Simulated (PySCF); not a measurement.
# IF (iodine monofluoride) at SCS-MP2/def2-TZVP (core potential)

Aim: the vertical singlet–triplet gap of IF (iodine monofluoride) at SCS-MP2/def2-TZVP (core potential), from 2 runs. 

The calculation is run with PySCF 2.14.0.

5 further runs of the same task are left out: 5 set aside as unsound or not needed. Runs told in other sessions of the task aren't counted.

**Experimental background.**

Q: How long is the bond?
A: Microwave spectroscopy gives an equilibrium distance rₑ of 1.9097813 ± 0.0000038 Å, a compiled value [4] that compares directly with the minimum of a calculated potential curve. An older compiled length, 1.906 Å [5], is about 0.004 Å shorter and is best set aside.

Q: How strong is the bond?
A: Reference works give a dissociation energy of 66.2 kcal/mol [6] and an experimental bond energy of 67.0 kcal/mol [7]. The calculated well depth should lie higher than a dissociation energy from the ground vibrational level by the zero-point energy, roughly 0.9 kcal/mol. Leaving out spin-orbit coupling raises the calculated bond energy by a further 7 kcal/mol or so, mainly because the free iodine atom is then not stabilised.

Q: What is the enthalpy of formation?
A: For the gas formed from the elements, compiled values are −94.8 ± 3.8 kJ/mol at 298 K [2] and a standard value of −22.86 kcal/mol [1]; these agree within the stated uncertainty. At 0 K they are −92.9 ± 3.8 kJ/mol [2] and −22.192 ± 0.9 kcal/mol [3], which are nearly identical once converted.

Q: How much energy removes an electron?
A: The compiled first ionization energy is 10.62 eV, from experimental work of 1984 [2]. Spin-orbit splitting of the cation's ²Π ground state lowers the first threshold by roughly 0.3 eV relative to a calculation without it.

Sources

[1] a printed reference work, on standard formation enthalpies of inorganic substances
[2] a printed reference work, on gas-phase ionization energies and ion formation enthalpies
[3] a printed reference work, on enthalpies of formation of small gas molecules
[4] a printed reference work, on nuclear moments and diatomic microwave bond lengths
[5] a printed reference work, on bond force constants and lengths of diatomic molecules
[6] a printed reference work, on thermodynamic properties of gaseous interhalogen compounds
[7] a printed reference work, on polar covalence and bond energies of gaseous halides

The runs below aren't set against these values.

## Step 1: The system as given

IF has 2 atoms, charge 0, and is taken as a singlet. SMILES: `FI`. The bond length is the measured one.

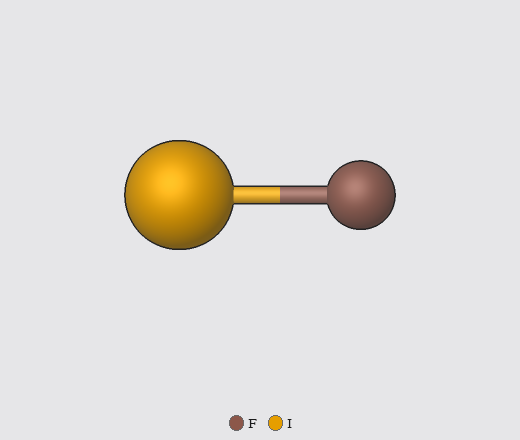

Viewed from a chosen angle; fluorine brown, iodine amber.

## Step 2: The energy at SCS-MP2/def2-TZVP (core potential)

File mol.xyz:

```xyz
2
FI
F      0.000000     0.000000     0.000000
I      0.000000     0.000000     1.909759
```

File job.py:

```python
from pyscf import gto, scf, mp

system = gto.M(
    atom='mol.xyz',
    spin=0,
    max_memory=1860,
    ecp={'I': 'def2-svp'},
    verbose=3,
    charge=0,
    basis='def2-tzvp',
)

mf = scf.RHF(system)
mf.conv_tol = 1e-10
mf.kernel()
if not mf.converged:
    mf = mf.newton().run(mf.mo_coeff, mf.mo_occ)

pt = mp.MP2(mf, frozen=5).run()
etot = mf.e_tot + 1.2 * pt.e_corr_os + pt.e_corr_ss / 3
print(f'total energy: {etot:.8f} hartree')
```

Run with:

```
$ OMP_NUM_THREADS=1 python job.py
```

The log of the run:

```text
converged SCF energy = -396.098947741231
E(RMP2) = -396.844743671926  E_corr = -0.745795930694998
E(SCS-RMP2) = -396.781340540335  E_corr = -0.682392799103463
total energy: -396.78134054 hartree
```

Wall time 1.6 s (1 thread of Arm Neoverse V2, shared host); peak memory 0.18 GiB.

## Step 3: The triplet at the same level

File calc.py:

```python
from pyscf import gto, scf, mp

mol = gto.M(
    atom='''
F        0.000000       0.000000       0.000000
I        0.000000       0.000000       1.909759
''',
    basis='def2-tzvp',
    verbose=4,
    ecp={'I': 'def2-svp'},
    max_memory=1860,
    spin=2,
)

calc0 = scf.UHF(mol)
calc0.conv_tol = 1e-10
calc0.kernel()
if not calc0.converged:
    calc0 = calc0.newton().run(calc0.mo_coeff, calc0.mo_occ)

pt = mp.MP2(calc0, frozen=5).run()
etot = calc0.e_tot + 1.2 * pt.e_corr_os + pt.e_corr_ss / 3
print(f'total energy: {etot:.8f} hartree')
```

Run with:

```
$ OMP_NUM_THREADS=1 python calc.py
```

The log of the run:

```text
PySCF version 2.14.0

[INPUT] num. atoms = 2
[INPUT] num. electrons = 34
[INPUT] charge = 0
[INPUT] spin (= nelec alpha-beta = 2S) = 2
[INPUT] symmetry False subgroup None
[INPUT] Mole.unit = angstrom
[INPUT] Symbol           X                Y                Z      unit          X                Y                Z       unit  Magmom
[INPUT]  1 F      0.000000000000   0.000000000000   0.000000000000 AA    0.000000000000   0.000000000000   0.000000000000 Bohr   0.0
[INPUT]  2 I      0.000000000000   0.000000000000   1.909759000000 AA    0.000000000000   0.000000000000   3.608921473923 Bohr   0.0

nuclear repulsion = 62.3454961893098
number of shells = 27
number of NR pGTOs = 141
number of NR cGTOs = 81
basis = def2-tzvp
ecp = {'I': 'def2-svp'}

******** <class 'pyscf.scf.uhf.UHF'> ********
method = UHF
initial guess = minao
damping factor = 0
level_shift factor = 0
DIIS = <class 'pyscf.scf.diis.CDIIS'>
diis_start_cycle = 1
diis_space = 8
diis_damp = 0
SCF conv_tol = 1e-10
SCF conv_tol_grad = None
SCF max_cycles = 50
direct_scf = True
direct_scf_tol = 1e-13
number electrons alpha = 18  beta = 16
Set gradient conv threshold to 1e-05
init E= -353.030179272812
[... the frontier-level lines of each cycle are left out ...]



cycle= 1 E= -395.065896666146  delta_E=  -42  |g|=  1.9  |ddm|= 13.4
cycle= 2 E= -395.770661795489  delta_E= -0.705  |g|= 1.01  |ddm|= 3.46
cycle= 3 E= -396.007338023814  delta_E= -0.237  |g|= 0.17  |ddm|= 0.913
cycle= 4 E= -396.020824575668  delta_E= -0.0135  |g|= 0.104  |ddm|= 0.147
cycle= 5 E= -396.026093935455  delta_E= -0.00527  |g|= 0.0395  |ddm|= 0.0699
cycle= 6 E= -396.030493139007  delta_E= -0.0044  |g|= 0.0215  |ddm|= 0.0985
cycle= 7 E= -396.031871807333  delta_E= -0.00138  |g|= 0.0117  |ddm|= 0.0513
cycle= 8 E= -396.032141892081  delta_E= -0.00027  |g|= 0.00329  |ddm|= 0.0279
cycle= 9 E= -396.032161843639  delta_E= -2e-05  |g|= 0.00145  |ddm|= 0.0084
cycle= 10 E= -396.03216560304  delta_E= -3.76e-06  |g|= 0.000639  |ddm|= 0.00325
cycle= 11 E= -396.032166864946  delta_E= -1.26e-06  |g|= 0.000295  |ddm|= 0.0022
cycle= 12 E= -396.032167038595  delta_E= -1.74e-07  |g|= 0.000133  |ddm|= 0.000904
cycle= 13 E= -396.032167064784  delta_E= -2.62e-08  |g|= 4.73e-05  |ddm|= 0.00042
cycle= 14 E= -396.032167067019  delta_E= -2.24e-09  |g|= 8.87e-06  |ddm|= 9.53e-05
cycle= 15 E= -396.032167067075  delta_E= -5.56e-11  |g|= 2.94e-06  |ddm|= 1.34e-05
Extra cycle  E= -396.03216706708  delta_E= -5.23e-12  |g|= 1.66e-06  |ddm|= 2.67e-06
converged SCF energy = -396.03216706708  <S^2> = 2.019605  2S+1 = 3.0130417

******** <class 'pyscf.mp.ump2.UMP2'> ********
nocc = (np.int64(13), np.int64(11)), nmo = (76, 76)
frozen orbitals 5
E(UMP2) = -396.762635085556  E_corr = -0.730468018476261
E(SCS-UMP2) = -396.694631972073  E_corr = -0.662464904993207
E_corr(same-spin) = -0.247034673667277
E_corr(oppo-spin) = -0.483433344808984
total energy: -396.69463197 hartree
```

Wall time 2.5 s (1 thread of Arm Neoverse V2, shared host); peak memory 0.19 GiB.

## Step 4: Results

At SCS-MP2/def2-TZVP (core potential), 5 core orbitals frozen:

```
                                                           quantity          value
                                              singlet: total energy  -396.78134 Eh
                      singlet: dipole moment (Hartree–Fock density)         2.37 D
                       singlet: HOMO energy (Hartree–Fock orbitals)      -10.97 eV
                       singlet: LUMO energy (Hartree–Fock orbitals)        0.13 eV
                     singlet: HOMO–LUMO gap (Hartree–Fock orbitals)       11.10 eV
               singlet: correlation energy (5 core orbitals frozen)     -682.4 mEh
                                              triplet: total energy  -396.69463 Eh
                      triplet: dipole moment (Hartree–Fock density)         2.52 D
triplet: HOMO energy (Hartree–Fock orbitals) (highest over α and β)       -9.10 eV
 triplet: LUMO energy (Hartree–Fock orbitals) (lowest over α and β)       -1.58 eV
               triplet: correlation energy (5 core orbitals frozen)     -662.5 mEh
                         triplet: ⟨S²⟩ of the reference determinant          2.020
                   vertical energy of the triplet above the singlet       2.359 eV
```

At this shape the triplet lies 2.36 eV (228 kJ/mol) above the singlet.
